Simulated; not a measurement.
**quartet SiH at 3 levels**

Aim: a comparison of 3 runs (U-r2SCAN/3-21G, UBLYP/3-21G, UCCSD/3-21G) of quartet SiH. 

Program for the calculation: unnamed code.

66 further runs of the same task are left out: 2 that didn't finish, 64 set aside as unsound or not needed.

**Experimental background.**

Silylidyne, SiH: measured properties of the free radical

All values refer to the gas-phase diatomic molecule and, apart from the plasma measurement, describe its ground state. All are taken from reference works.

Electronic spectroscopy gives the rotational constant of the X ²Π state, B_e = 7.500 cm⁻¹ [5]. For ²⁸SiH this constant corresponds to the compiled bond lengths, which are 1.520 Å [2] and 1.521 Å [3].

For the vibration, molecular spectroscopy gives a harmonic wavenumber ω_e of 2045 cm⁻¹ for ²⁸SiH [4], while another compilation has 2041.8 cm⁻¹ [2]. Both are harmonic constants, so they compare directly with a calculated harmonic frequency and not with an anharmonic fundamental.

Laser-induced fluorescence detects the radical in silane or disilane plasmas, where it is excited from X ²Π to A ²Δ at 413 nm [6]. This corresponds to a photon energy of about 3.0 eV.

The compiled dissociation energy D₀ is 3.06 eV [4]. It is counted from the lowest vibrational level, so a well depth calculated without zero-point energy should be larger by roughly 0.13 eV, which far exceeds the last digit quoted.

Compiled thermochemical data give an enthalpy of formation from the elements of 376.6 ± 8.4 kJ/mol at 298 K [1]. That uncertainty, nearly 0.1 eV, limits how closely the value can test a calculated energy.

Sources

[1] a printed reference work, on enthalpies of formation of free radicals
[2] a printed reference work, on ab initio calculations of small molecule properties
[3] a printed reference work, on bond force constants and lengths of diatomic molecules
[4] a printed reference work, on spectroscopic constants of diatomic molecules
[5] a printed reference work, on spectroscopic constants of diatomic molecules
[6] a printed reference work, on laser-induced fluorescence detection of plasma species

The runs below aren't set against these values.

### Step 1. The system as given

The species is SiH (2 atoms), meant as a quartet with charge 0. SMILES of the parent species: `[SiH]`. The shape is that of a GFN2-xTB optimisation. That shape belongs to the parent species and isn't relaxed for this state.

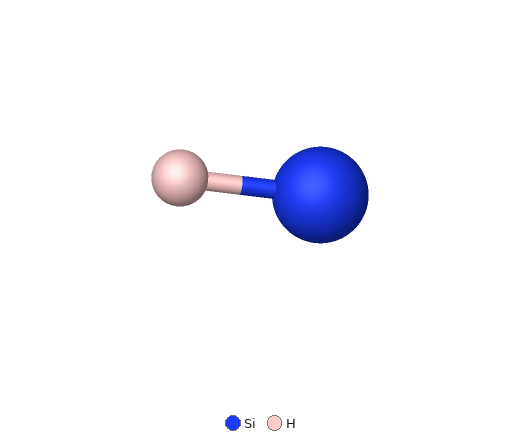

Viewed from a chosen angle; silicon blue, hydrogen pink.

### Step 2. A single-point energy at U-r2SCAN/3-21G (run 1)

job.yaml reads:

```yaml
crystal:
  periodic: [false, false, false]
  atoms:
    - {symbol: Si, position_ang: [0.000000, 0.000000, 0.000000]}
    - {symbol: H, position_ang: [0.000000, 0.000000, 1.516560]}
basis:
  gaussian:
    orbitals: 3-21G.json
total_charge: 0
magnetization:
  spin_polarized: true
  initial_magnetization: 3
hamiltonian:
  xc: {name: r2SCAN}
accuracy: high
```

The basis set 3-21G is read from a file made from the Basis Set Exchange's data (not shown).

Started as:

```bash
$ dft run job.yaml --threads 1 --pin off --max-ram 2610MiB --events-out events.jsonl --progress --plain --runs-dir runs
```

The program printed:

```text
Warning: RAYON_NUM_THREADS=1 ignored (pool sized by the plan → 1); use --threads N
Functional definition: r2SCAN
  name "r2SCAN"
  parameter k0 = 0.174
  parameter k1 = 0.065
  parameter a1 = 4.9479
  exchange = r2scan_x(k0 = k0, k1 = k1, a1 = a1)
  correlation = r2scan_c
284 factors; integrals over basis functions are off by at most 2.9e-9 eV
mean field evaluation 1: about -7846.3993 eV, gradient 2.3e0 eV
mean field evaluation 2: about -7846.4842 eV, gradient 1.7e0 eV
mean field evaluation 4: about -7846.5142 eV, gradient 1.5e-1 eV
mean field evaluation 8: about -7846.5103 eV, gradient 5.8e-3 eV
mean field evaluation 16: about -7846.5103 eV, gradient 3.1e-8 eV
mean field -7846.51030318 eV, -288.3539350861 hartree, gradient 3.1e-8 eV, S^2 3.750470; 0 other end points of the search recorded, 0 dependent functions left out
reference -7846.51030466 eV, -288.3539351405 hartree; 9, 6 occupied and 6, 9 virtual orbitals, 284 factors
Total energy: -7846.51030466 eV, -288.3539351405 hartree
```

Wall time 1.5 s (1 thread of Arm Neoverse V2, shared host); peak memory 0.13 GiB.

### Step 3. A single-point energy at UBLYP/3-21G (run 2)

molecule.yaml reads:

```yaml
crystal:
  periodic: [false, false, false]
  atoms:
    - {symbol: Si, position_ang: [0.000000, 0.000000, 0.000000]}
    - {symbol: H, position_ang: [0.000000, 0.000000, 1.516560]}
basis:
  gaussian: {orbitals: 3-21G.json}
magnetization: {spin_polarized: true, initial_magnetization: 3}
hamiltonian: {xc: {name: BLYP}}
accuracy: high
```

The basis set 3-21G is read from a file made from the Basis Set Exchange's data (not shown).

Started as:

```bash
$ dft run molecule.yaml --threads 1 --pin off --max-ram 2610MiB --events-out events.jsonl --progress --plain --runs-dir runs
```

The program printed:

```text
Warning: RAYON_NUM_THREADS=1 ignored (pool sized by the plan → 1); use --threads N
Functional definition: BLYP
  name "BLYP"
  parameter beta = 0.0042
  parameter a = 0.04918
  parameter b = 0.132
  parameter c = 0.2533
  parameter d = 0.349
  exchange = b88_x(beta = beta)
  correlation = lyp_c(a = a, b = b, c = c, d = d)
284 factors; integrals over basis functions are off by at most 2.9e-9 eV
mean field evaluation 1: about -7847.1563 eV, gradient 2.8e0 eV
mean field evaluation 2: about -7847.2206 eV, gradient 2.0e0 eV
mean field evaluation 4: about -7847.2547 eV, gradient 1.9e-1 eV
mean field evaluation 8: about -7847.2516 eV, gradient 2.5e-3 eV
mean field -7847.25162698 eV, -288.3811782333 hartree, gradient 7.4e-8 eV, S^2 3.750498; 0 other end points of the search recorded, 0 dependent functions left out
reference -7847.25166102 eV, -288.3811794842 hartree; 9, 6 occupied and 6, 9 virtual orbitals, 284 factors
Total energy: -7847.25166102 eV, -288.3811794842 hartree
```

Run time: 0.5 s. Hardware: 1 thread of Arm Neoverse V2, shared host.

### Step 4. The energy at UCCSD/3-21G (run 3)

run.yaml reads:

```yaml
basis:
  gaussian:
    orbitals: 3-21G.json
crystal:
  periodic: [false, false, false]
  atoms:
    - symbol: Si
      position_ang: [0.000000, 0.000000, 0.000000]
    - symbol: H
      position_ang: [0.000000, 0.000000, 1.516560]
magnetization:
  spin_polarized: true
  initial_magnetization: 3
correlation:
  method: ccsd
  frozen_orbitals: {H: 0, Si: 5}
accuracy: high
scf:
  omitted_lower_state_checks: [cluster_reference, increment]
```

The basis set 3-21G is read from a file made from the Basis Set Exchange's data (not shown).

Started as:

```bash
$ dft run run.yaml --threads 1 --pin off --max-ram 2610MiB --events-out events.jsonl --progress --plain --runs-dir runs
```

The program printed:

```text
Warning: RAYON_NUM_THREADS=1 ignored (pool sized by the plan → 1); use --threads N
Functional definition: HF
  name "HF"
  exchange = exact_x
  correlation = 0
these checks for a lower state are left out or cut short: cluster_reference, increment
284 factors; integrals over basis functions are off by at most 2.9e-9 eV
mean field evaluation 1: about -7833.0133 eV, gradient 5.2e0 eV
mean field evaluation 2: about -7833.0173 eV, gradient 5.2e0 eV
mean field evaluation 4: about -7833.5086 eV, gradient 1.0e0 eV
mean field evaluation 8: about -7833.5644 eV, gradient 9.3e-3 eV
mean field -7833.56442408 eV, -287.8781828044 hartree, gradient 9.8e-8 eV, S^2 3.750875; 0 other end points of the search recorded, 0 dependent functions left out
5 core orbitals not correlated: weight in the atoms' cores, before any rotation towards them, 1.000 or more for the frozen orbitals, at most 0.000 for the correlated occupied ones
reference -7833.56442408 eV, -287.8781828044 hartree; 4, 1 occupied and 6, 9 virtual orbitals, 284 factors
second order -0.58838904 eV of doubles, -0.00000000 eV of singles
cycle   1  -0.77107342 eV  change   -1.8e-1 eV  update   4.1e-2
cycle   2  -0.88300837 eV  change   -1.1e-1 eV  update   1.9e-2
cycle   3  -0.88999733 eV  change   -7.0e-3 eV  update   5.3e-3
cycle   4  -0.89145289 eV  change   -1.5e-3 eV  update   1.5e-3
cycle   5  -0.89061428 eV  change    8.4e-4 eV  update   5.2e-4
cycle   6  -0.89118014 eV  change   -5.7e-4 eV  update   1.4e-4
cycle   7  -0.89095897 eV  change    2.2e-4 eV  update   4.4e-5
cycle   8  -0.89103840 eV  change   -7.9e-5 eV  update   1.8e-5
cycle   9  -0.89101473 eV  change    2.4e-5 eV  update   5.2e-6
cycle  10  -0.89101832 eV  change   -3.6e-6 eV  update   1.0e-6
cycle  11  -0.89101808 eV  change    2.3e-7 eV  update   1.6e-7
cycle  12  -0.89101814 eV  change   -5.3e-8 eV  update   3.3e-8
cycle  13  -0.89101815 eV  change   -8.4e-9 eV  update   1.0e-8
cycle  14  -0.89101796 eV  change    1.9e-7 eV  update   5.7e-8
cycle  15  -0.89101782 eV  change    1.4e-7 eV  update   2.7e-8
cycle  16  -0.89101782 eV  change  -1.2e-10 eV  update   2.2e-9
cycle  17  -0.89101782 eV  change  -2.0e-10 eV  update  4.5e-10
Total energy: -7834.45544191 eV, -287.9109271055 hartree
Checks for a lower state left out: cluster_reference, increment
```

Wall time 0.18 s (1 thread of Arm Neoverse V2, shared host).

### Step 5. All runs side by side

| run | level | frozen core orbitals | energy (Eh) | ⟨S²⟩ | wall time |
| --- | --- | --- | --- | --- | --- |
| 1 | U-r2SCAN/3-21G | – | -288.353935 | 3.750 | 1.5 s |
| 2 | UBLYP/3-21G | – | -288.381179 | 3.750 | 0.5 s |
| 3 | UCCSD/3-21G | 5 | -287.910927 | 3.751 | 0.18 s |

### Step 6. Summary of results

```
                                          quantity          value
                               run 3: total energy  -287.91093 Eh
run 3: correlation energy (5 core orbitals frozen)      -32.7 mEh
          run 3: ⟨S²⟩ of the reference determinant          3.751
                              run 3: T1 diagnostic          0.011
```

Totals of different functionals can't be ranked against each other. All runs together took 2.2 s, the longest 1.5 s.
